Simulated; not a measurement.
# AlO (oxoaluminum): levels of theory compared

Aim: a comparison of 6 runs (U-r2SCAN/6-31G, U-r2SCAN0/6-31G, UCAM-B3LYP/6-31G, UPBE/6-31G, USVWN5/6-31G, UCCSDT(Q)/6-31G) of AlO (oxoaluminum). 

Program for the calculation: unnamed code.

48 further runs of the same task are left out: 2 that didn't finish, 46 set aside as unsound or not needed.

**What is known from experiment.**

Q: How long is the bond?
A: A compiled value for the doublet Σ ground state is 1.6176 Å [4].

Q: What is known of its rotation and vibration?
A: For ²⁷Al¹⁶O in its ²Σ⁺ ground state, the compiled equilibrium rotational constant B_e is 0.6413856 cm⁻¹ [5]. The harmonic wavenumber ω_e is given as 979.49 cm⁻¹ [5] and 979.2 cm⁻¹ [1]. Both are harmonic constants, to be set beside a harmonic calculation; anharmonicity puts the observed fundamental lower by roughly 14 cm⁻¹.

Q: How strong is the bond?
A: Compiled spectroscopic data give D₀ = 4.23 × 10⁴ cm⁻¹, counted from the ground vibrational state [1]; this is about 5.2 eV. Two older compiled values lie on either side, at 106 kcal/mol (about 4.6 eV) [2] and 5.98 eV [3]. The first is preferred, since later determinations fall near 5.3 eV and the older two miss them widely.

Q: What separates D₀ from a calculated well depth?
A: Zero-point energy makes the well depth larger than D₀ by about 0.06 eV. A calculation without spin-orbit coupling adds roughly 0.02 eV more, because it misses the lowering of the separated atoms.

Q: What is the enthalpy of formation?
A: Compiled values for the gas are 91.2 kJ/mol [6] and 83.68 kJ/mol [7]. Both are old, and later evaluations are lower, near 67 kJ/mol.

Sources

[1] a printed reference work, on spectroscopic constants of ground-state diatomic molecules
[2] a printed reference work, on flame atomization and dissociation of metal compounds
[3] a printed reference work, on flame emission and atomic absorption spectrometry
[4] a printed reference work, on bond properties of heteronuclear diatomic molecules
[5] a printed reference work, on spectroscopic constants of diatomic molecules
[6] a printed reference work, on standard thermodynamic properties of inorganic substances
[7] a printed reference work, on thermochemical data of aluminium and boron compounds

The runs below aren't set against these values.

### Step 1. The molecule

AlO has 2 atoms, charge 0, and is taken as a doublet. SMILES: `[O]=[Al]`. The Al2–O1 distance was set to 2.430 Å, away from the relaxed value.

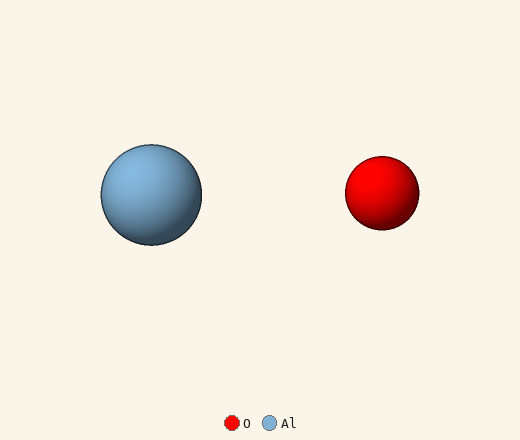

The structure, seen from a chosen angle (oxygen red, aluminium light blue).

### Step 2. The energy at U-r2SCAN/6-31G (run 1)

Input file in.yaml:

```yaml
crystal:
  periodic: [false, false, false]
  atoms:
    - {symbol: O, position_ang: [0.000000, -0.000000, -0.834830]}
    - {symbol: Al, position_ang: [-0.000000, 0.000000, 1.594970]}
basis:
  gaussian:
    orbitals: 6-31G
magnetization:
  spin_polarized: true
  initial_magnetization: 1
accuracy: high
hamiltonian:
  xc: r2scan
```

Launch:

```
dft run in.yaml --threads 1 --pin off --max-ram 3480MiB --events-out events.jsonl --progress --plain --runs-dir runs
```

Log:

```text
Warning: RAYON_NUM_THREADS=1 ignored (pool sized by the plan → 1); use --threads N
Functional definition: r2SCAN
  name "r2SCAN"
  parameter k0 = 0.174
  parameter k1 = 0.065
  parameter a1 = 4.9479
  exchange = r2scan_x(k0 = k0, k1 = k1, a1 = a1)
  correlation = r2scan_c
401 factors; integrals over basis functions are off by at most 3.3e-9 eV
mean field evaluation 1: about -8616.9018 eV, gradient 5.6e1 eV
mean field evaluation 2: about -8363.1274 eV, gradient 1.4e2 eV
mean field evaluation 4: about -8637.6900 eV, gradient 3.0e0 eV
mean field evaluation 8: about -8637.8591 eV, gradient 2.7e-1 eV
mean field evaluation 16: about -8637.8602 eV, gradient 1.7e-4 eV
mean field evaluation 32: about -8637.8602 eV, gradient 2.5e-6 eV
mean field evaluation 64: about -8637.2119 eV, gradient 2.4e-1 eV
mean field evaluation 96: about -8637.2698 eV, gradient 4.9e-1 eV
mean field -8637.86017196 eV, -317.4355063675 hartree, gradient 2.3e-8 eV, S^2 0.787779; 7 other end points of the search recorded, 0 dependent functions left out
reference -8637.86017664 eV, -317.4355065395 hartree; 11, 10 occupied and 11, 12 virtual orbitals, 401 factors
Total energy: -8637.86017664 eV, -317.4355065395 hartree
```

Run time: 9.6 s. Hardware: 1 thread of Intel Xeon Platinum 8488C (Sapphire Rapids), shared host; peak memory 0.2 GiB.

### Step 3. A single-point energy at U-r2SCAN0/6-31G (run 2)

Input file input.yaml:

```yaml
crystal:
  periodic: [false, false, false]
  atoms:
    - symbol: O
      position_ang: [0.000000, -0.000000, -0.834830]
    - symbol: Al
      position_ang: [-0.000000, 0.000000, 1.594970]
basis:
  gaussian: {orbitals: 6-31G}
magnetization: {spin_polarized: true, initial_magnetization: 1}
hamiltonian: {xc: {name: r2SCAN0}}
accuracy: high
```

Launch:

```
dft run input.yaml --threads 1 --pin off --max-ram 3480MiB --events-out events.jsonl --progress --plain --runs-dir runs
```

Log:

```text
Warning: RAYON_NUM_THREADS=1 ignored (pool sized by the plan → 1); use --threads N
Functional definition: r2SCAN0
  name "r2SCAN0"
  parameter a = 0.25
  parameter k0 = 0.174
  parameter k1 = 0.065
  parameter a1 = 4.9479
  exchange = (1 - a)*r2scan_x(k0 = k0, k1 = k1, a1 = a1) + a*exact_x
  correlation = r2scan_c
401 factors; integrals over basis functions are off by at most 3.3e-9 eV
mean field evaluation 1: about -8619.4194 eV, gradient 5.1e1 eV
mean field evaluation 2: about -8429.0182 eV, gradient 1.2e2 eV
mean field evaluation 4: about -8634.9744 eV, gradient 1.5e1 eV
mean field evaluation 8: about -8636.5782 eV, gradient 8.5e-1 eV
mean field evaluation 16: about -8636.5980 eV, gradient 7.6e-3 eV
mean field evaluation 32: about -8636.6631 eV, gradient 5.2e-1 eV
mean field evaluation 64: about -8636.5980 eV, gradient 5.0e-3 eV
mean field -8637.35658298 eV, -317.4169998138 hartree, gradient 2.2e-8 eV, S^2 0.785698; 6 other end points of the search recorded, 0 dependent functions left out
reference -8637.35658648 eV, -317.4169999425 hartree; 11, 10 occupied and 11, 12 virtual orbitals, 401 factors
Total energy: -8637.35658648 eV, -317.4169999425 hartree
```

Run time: 6.6 s. Hardware: 1 thread of Intel Xeon Platinum 8488C (Sapphire Rapids), shared host; peak memory 0.2 GiB.

Runs 3 to 4 aren't shown in full; the table further down has their settings and results.

### Step 4. The energy at USVWN5/6-31G (run 5)

Input file run.yaml:

```yaml
crystal:
  periodic: [false, false, false]
  atoms:
    - {symbol: O, position_ang: [0.000000, -0.000000, -0.834830]}
    - {symbol: Al, position_ang: [-0.000000, 0.000000, 1.594970]}
basis:
  gaussian:
    orbitals: 6-31G
magnetization:
  spin_polarized: true
  initial_magnetization: 1
accuracy: high
hamiltonian:
  xc: {name: SVWN5}
```

Launch:

```
dft run run.yaml --threads 1 --pin off --max-ram 3480MiB --events-out events.jsonl --progress --plain --runs-dir runs
```

Log:

```text
Warning: RAYON_NUM_THREADS=1 ignored (pool sized by the plan → 1); use --threads N
Functional definition: SVWN5
  name "SVWN5"
  exchange = slater_x
  correlation = vwn5_c
401 factors; integrals over basis functions are off by at most 3.3e-9 eV
mean field evaluation 1: about -8574.8713 eV, gradient 5.8e1 eV
mean field evaluation 2: about -8242.7252 eV, gradient 1.2e2 eV
mean field evaluation 4: about -8536.5869 eV, gradient 9.4e1 eV
mean field evaluation 8: about -8596.0337 eV, gradient 3.9e0 eV
mean field evaluation 16: about -8596.1587 eV, gradient 1.3e-2 eV
mean field evaluation 32: about -8595.6317 eV, gradient 1.5e0 eV
mean field evaluation 64: about -8596.1587 eV, gradient 7.6e-9 eV
mean field evaluation 96: about -8593.5002 eV, gradient 2.1e0 eV
mean field -8596.15866717 eV, -315.9030043328 hartree, gradient 9.0e-8 eV, S^2 0.784274; 10 other end points of the search recorded, 0 dependent functions left out
reference -8596.15866962 eV, -315.9030044229 hartree; 11, 10 occupied and 11, 12 virtual orbitals, 401 factors
Total energy: -8596.15866962 eV, -315.9030044229 hartree
```

It took 2.1 s on 1 thread of Intel Xeon Platinum 8488C (Sapphire Rapids), shared host; peak memory 0.1 GiB.

### Step 5. The energy at UCCSDT(Q)/6-31G (run 6)

Input file run.yaml:

```yaml
basis:
  gaussian:
    orbitals: 6-31G
crystal:
  periodic: [false, false, false]
  atoms:
    - {symbol: O, position_ang: [0.000000, -0.000000, -0.834830]}
    - {symbol: Al, position_ang: [-0.000000, 0.000000, 1.594970]}
scf:
  omitted_lower_state_checks: [cluster_reference, increment]
accuracy: high
magnetization:
  spin_polarized: true
  initial_magnetization: 1
correlation:
  method: ccsdt_q
  frozen_orbitals: {Al: 5, O: 1}
```

Launch:

```
dft run run.yaml --threads 1 --pin off --max-ram 3480MiB --events-out events.jsonl --progress --plain --runs-dir runs
```

Log:

```text
Warning: RAYON_NUM_THREADS=1 ignored (pool sized by the plan → 1); use --threads N
[... 27 lines left out ...]
6 core orbitals not correlated: weight in the atoms' cores, before any rotation towards them, 1.000 or more for the frozen orbitals, at most 0.000 for the correlated occupied ones
[... 52 lines left out ...]
Total energy: -8620.79906741 eV, -316.8085223399 hartree
Checks for a lower state left out: cluster_reference, increment
```

It took 4.2 s on 1 thread of Intel Xeon Platinum 8488C (Sapphire Rapids), shared host; peak memory 0.13 GiB.

### Step 6. Overview of the runs

```tsv
run	level	frozen core orbitals	energy (Eh)	⟨S²⟩	wall time
1	U-r2SCAN/6-31G	–	-317.435507	0.788	9.6 s
2	U-r2SCAN0/6-31G	–	-317.417000	0.786	6.6 s
3	UCAM-B3LYP/6-31G	–	-317.476811	0.770	3.6 s
4	UPBE/6-31G	–	-317.292377	0.776	2.7 s
5	USVWN5/6-31G	–	-315.903004	0.784	2.1 s
6	UCCSDT(Q)/6-31G	6	-316.808522	0.860	4.2 s
```

### Step 7. Outcome

| quantity | value |
| --- | --- |
| run 6: total energy | -316.80852 Eh |
| run 6: correlation energy (6 core orbitals frozen) | -146.3 mEh |
| run 6: ⟨S²⟩ of the reference determinant | 0.860 |
| run 6: T1 diagnostic | 0.052 |

In words: Totals of different functionals can't be ranked against each other. Spin contamination of the reference: run 6 ⟨S²⟩ = 0.86. All runs together took 29 s, the longest 9.6 s.
